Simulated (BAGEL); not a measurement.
# GeF2 (SMILES [F][Ge][F]): B3LYP/6-31G(d) (density fitting with qzvpp-jkfit, spherical functions)

What is the energy change on altering one bond length of GeF2 at B3LYP/6-31G* (density fitting with qzvpp-jkfit, spherical functions)? 

Program for the calculation: BAGEL 1.2.2.

8 further runs of the same task are left out: 4 that didn't finish, 4 set aside as unsound or not needed. Runs told in other sessions of the task aren't counted.

**Experimental background.**

Gas-phase and matrix data for the germanium difluoride molecule, GeF₂

All values here are compiled in reference works and describe the single GeF₂ molecule, not the solid difluoride. The structure is the best established part. Microwave spectroscopy of the gas gives an equilibrium Ge–F bond length of 1.7321 Å [3] and an equilibrium F–Ge–F angle of 97.17° [3] or 97.15° [4]. Being equilibrium parameters, they can be set directly beside a computed energy minimum. The electric dipole moment of the gas-phase molecule is 2.61 D [2].

The electronic origin T₀₀ of the lowest-lying ³B₁ state, measured from the ¹A₁ ground state by electronic spectroscopy of the gas, is 30582.7 cm⁻¹ [5]. It connects the vibrational ground levels of the two states and is neither a vertical excitation energy nor a difference between potential minima.

For the molecule held in a matrix, two sets of stretching wavenumbers are compiled. One places the symmetric stretch ν₁ at 692 cm⁻¹ and the antisymmetric stretch ν₃ at 663 cm⁻¹ [6]; the other has 685 and 655 cm⁻¹ [7]. The sets differ by 7 to 8 cm⁻¹, but in both the symmetric stretch is the higher of the two. The bend ν₂ is given as 263 cm⁻¹ [7], a value that may come from gas-phase work rather than from a matrix. Anharmonicity lowers the observed stretching fundamentals by roughly 1% relative to computed harmonic wavenumbers.

The enthalpy of formation of the gas from the elements at 298 K is −574 ± 20 kJ/mol [1]. An uncertainty of that size, about 0.2 eV per molecule, allows only a coarse check on computed energies.

Sources

[1] a printed reference work, on enthalpies of formation of free radicals
[2] a printed reference work, on electric dipole moments of small molecules
[3] a printed reference work, on gas-phase molecular structures, bond lengths and angles
[4] a printed reference work, on gas-phase structures of small inorganic molecules
[5] a printed reference work, on spectroscopy of triatomic heavy carbene analogs
[6] a printed reference work, on vibrational frequencies of triatomic metal halide molecules
[7] a printed reference work, on vibrational frequencies of triatomic metal halides

The runs below aren't set against these values.

## 1. The structure to begin with

GeF2 has 3 atoms, charge 0, and is taken as a singlet. SMILES: `[F][Ge][F]`. The coordinates come from a PBE0-D4/def2-TZVP relaxation.

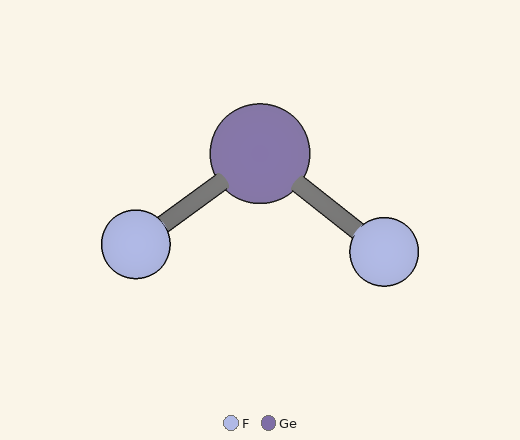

Viewed from a chosen angle; fluorine light blue, germanium purple.

## 2. A single-point energy at B3LYP/6-31G(d) (density fitting with qzvpp-jkfit, spherical functions)

dft.json

```json
{ "bagel" : [

{
  "title" : "molecule",
  "basis" : "6-31gs.json",
  "df_basis" : "qzvpp-jkfit",
  "angstrom" : true,
  "geometry" : [
    { "atom" : "F", "xyz" : [      -0.675900,      -1.101800,      -0.497500 ] },
    { "atom" : "Ge", "xyz" : [       0.637500,      -0.295200,       0.320200 ] },
    { "atom" : "F", "xyz" : [       0.027600,       1.332100,       0.164100 ] }
  ]
},

{
  "title" : "ks",
  "xc_func" : "b3lyp"
},

{
  "title" : "print",
  "file" : "orbitals.molden",
  "orbitals" : true
}

]}
```

The basis set 6-31G* is read from a file made from the Basis Set Exchange's data (not shown).

Started as:

```
$ BAGEL_NUM_THREADS=1 BAGEL dft.json > dft.out
```

Log:

```text
* using 1 threads per process

  ===============================================================
  ===============================================================

  *** Geometry ***

  { "atom" : "F", "xyz" : [     -1.277266,     -2.082100,     -0.940139 ] },
  { "atom" : "Ge", "xyz" : [      1.204700,     -0.557847,      0.605090 ] },
  { "atom" : "F", "xyz" : [      0.052156,      2.517304,      0.310104 ] },

  Number of auxiliary basis functions:      420

  Since a DF basis is specified, we compute 2- and 3-index integrals:
    o Being stored without compression. Storage requirement is 0.012 GB

  Number of basis functions:       60
  Number of electrons      :       50

    * METHOD: MOLECULE                             0.17

  *** Kohn-Sham DFT ***

    * Removing 3622 points whose weight is below 1.00e-10
    * Grid points: 41096

  === Nuclear Repulsion ===
   191.0627176034

       - DIIS with orbital gradients will be used.

  === KS iteration (b3lyp / 6-31gs.json) ===
      0      -2193.41876566          0.14298942           0.16
      1      -1997.73820834          0.29515830           0.13
      2      -2171.87309746          0.14235721           0.13
      3      -2178.30795270          0.27520904           0.14
      4      -2186.40743028          0.24033726           0.13
      5      -2191.73818157          0.23831541           0.13
      6      -2193.06182689          0.23972501           0.13
      7      -2183.32305095          0.25398365           0.13
      8      -2178.19373896          0.20019198           0.13
      9      -2272.40164975          0.10464715           0.13
     10      -2273.91485091          0.14636717           0.13
     11      -2275.26556357          0.09661045           0.14
     12      -2276.48355170          0.01487517           0.13
     13      -2276.51086653          0.00389262           0.14
     14      -2276.51343389          0.00209964           0.13
     15      -2276.51402875          0.00144289           0.14
     16      -2276.51456170          0.00012691           0.13
     17      -2276.51456523          0.00001080           0.13
     18      -2276.51456527          0.00000358           0.13
     19      -2276.51456527          0.00000015           0.14
     20      -2276.51456527          0.00000009           0.13
     21      -2276.51456527          0.00000007           0.13
     22      -2276.51456527          0.00000000           0.13
    * SCF iteration converged.

    * Permanent dipole moment:
           (   -0.707076,     0.301792,    -0.357997) a.u.

    * METHOD: KS                                   3.21

    * METHOD: PRINT                                0.01

  ===============================================================
```

Wall time 3.6 s (1 thread of Arm Neoverse V1, shared host); peak memory 0.17 GiB.

## 3. The distorted shape at the same level

dft.json

```json
{ "bagel": [

{
  "title": "molecule",
  "basis": "6-31gs.json",
  "df_basis": "qzvpp-jkfit",
  "angstrom": "true",
  "geometry": [
    { "atom": "F", "xyz": [      -0.872912,      -1.222792,      -0.620157 ] },
    { "atom": "Ge", "xyz": [       0.637500,      -0.295200,       0.320200 ] },
    { "atom": "F", "xyz": [       0.027600,       1.332100,       0.164100 ] }
  ]
},

{
  "title": "ks",
  "xc_func": "b3lyp"
},

{
  "title": "print",
  "file": "orbitals.molden",
  "orbitals": "true"
}

]}
```

The basis set 6-31G* is read from a file made from the Basis Set Exchange's data (not shown).

Started as:

```
$ BAGEL_NUM_THREADS=1 BAGEL dft.json > dft.out
```

Log:

```text
* using 1 threads per process

  ===============================================================
  ===============================================================

  *** Geometry ***

  { "atom" : "F", "xyz" : [     -1.649565,     -2.310742,     -1.171927 ] },
  { "atom" : "Ge", "xyz" : [      1.204700,     -0.557847,      0.605090 ] },
  { "atom" : "F", "xyz" : [      0.052156,      2.517304,      0.310104 ] },

  Number of auxiliary basis functions:      420

  Since a DF basis is specified, we compute 2- and 3-index integrals:
    o Being stored without compression. Storage requirement is 0.012 GB

  Number of basis functions:       60
  Number of electrons      :       50

    * METHOD: MOLECULE                             0.17

  *** Kohn-Sham DFT ***

    * Removing 3394 points whose weight is below 1.00e-10
    * Grid points: 41324

  === Nuclear Repulsion ===
   178.4986496101

       - DIIS with orbital gradients will be used.

  === KS iteration (b3lyp / 6-31gs.json) ===
      0      -2192.66835071          0.13883968           0.17
      1      -1978.30320204          0.30381413           0.14
      2      -2169.75255881          0.13542046           0.13
      3      -2167.04081561          0.38908521           0.13
      4      -2173.37004821          0.30347289           0.13
      5      -2179.69742049          0.25373384           0.14
      6      -2181.68636297          0.24237954           0.13
      7      -2178.71943265          0.25434896           0.13
      8      -2175.80625203          0.18970520           0.14
      9      -2271.94759990          0.10128865           0.13
     10      -2272.27838759          0.19142765           0.13
     11      -2274.97694646          0.10545418           0.13
     12      -2276.30416945          0.03489844           0.13
     13      -2276.37557719          0.02152443           0.13
     14      -2276.49167648          0.00363190           0.13
     15      -2276.49301917          0.00243464           0.13
     16      -2276.49444565          0.00005770           0.14
     17      -2276.49444670          0.00000962           0.14
     18      -2276.49444672          0.00000112           0.13
     19      -2276.49444672          0.00000041           0.13
     20      -2276.49444672          0.00000038           0.13
     21      -2276.49444672          0.00000007           0.13
     22      -2276.49444672          0.00000003           0.13
     23      -2276.49444672          0.00000002           0.13
     24      -2276.49444672          0.00000000           0.13
    * SCF iteration converged.

    * Permanent dipole moment:
           (   -1.088364,     0.050889,    -0.597249) a.u.

    * METHOD: KS                                   3.49

    * METHOD: PRINT                                0.01

  ===============================================================
```

Run time: 3.9 s. Hardware: 1 thread of Arm Neoverse V1, shared host; peak memory 0.17 GiB.

## 4. Results

Level: B3LYP/6-31G* (density fitting with qzvpp-jkfit, spherical functions).

| quantity | value |
| --- | --- |
| first shape: total energy | -2276.51457 Eh |
| first shape: dipole moment | 2.16 D |
| first shape: HOMO energy | -8.51 eV |
| first shape: LUMO energy | -2.60 eV |
| first shape: HOMO–LUMO gap | 5.91 eV |
| distorted shape: total energy | -2276.49445 Eh |
| distorted shape: dipole moment | 3.16 D |
| distorted shape: HOMO energy | -8.64 eV |
| distorted shape: LUMO energy | -3.08 eV |
| distorted shape: HOMO–LUMO gap | 5.56 eV |
| energy change with the F1–Ge2 bond stretched from 1.745 to 2.007 Å | 0.547 eV |

**Reading.** With the F1–Ge2 bond stretched from 1.745 to 2.007 Å the energy rises by 0.55 eV (12.6 kcal/mol). The first shape isn't relaxed at this level, so the change isn't measured from a minimum.
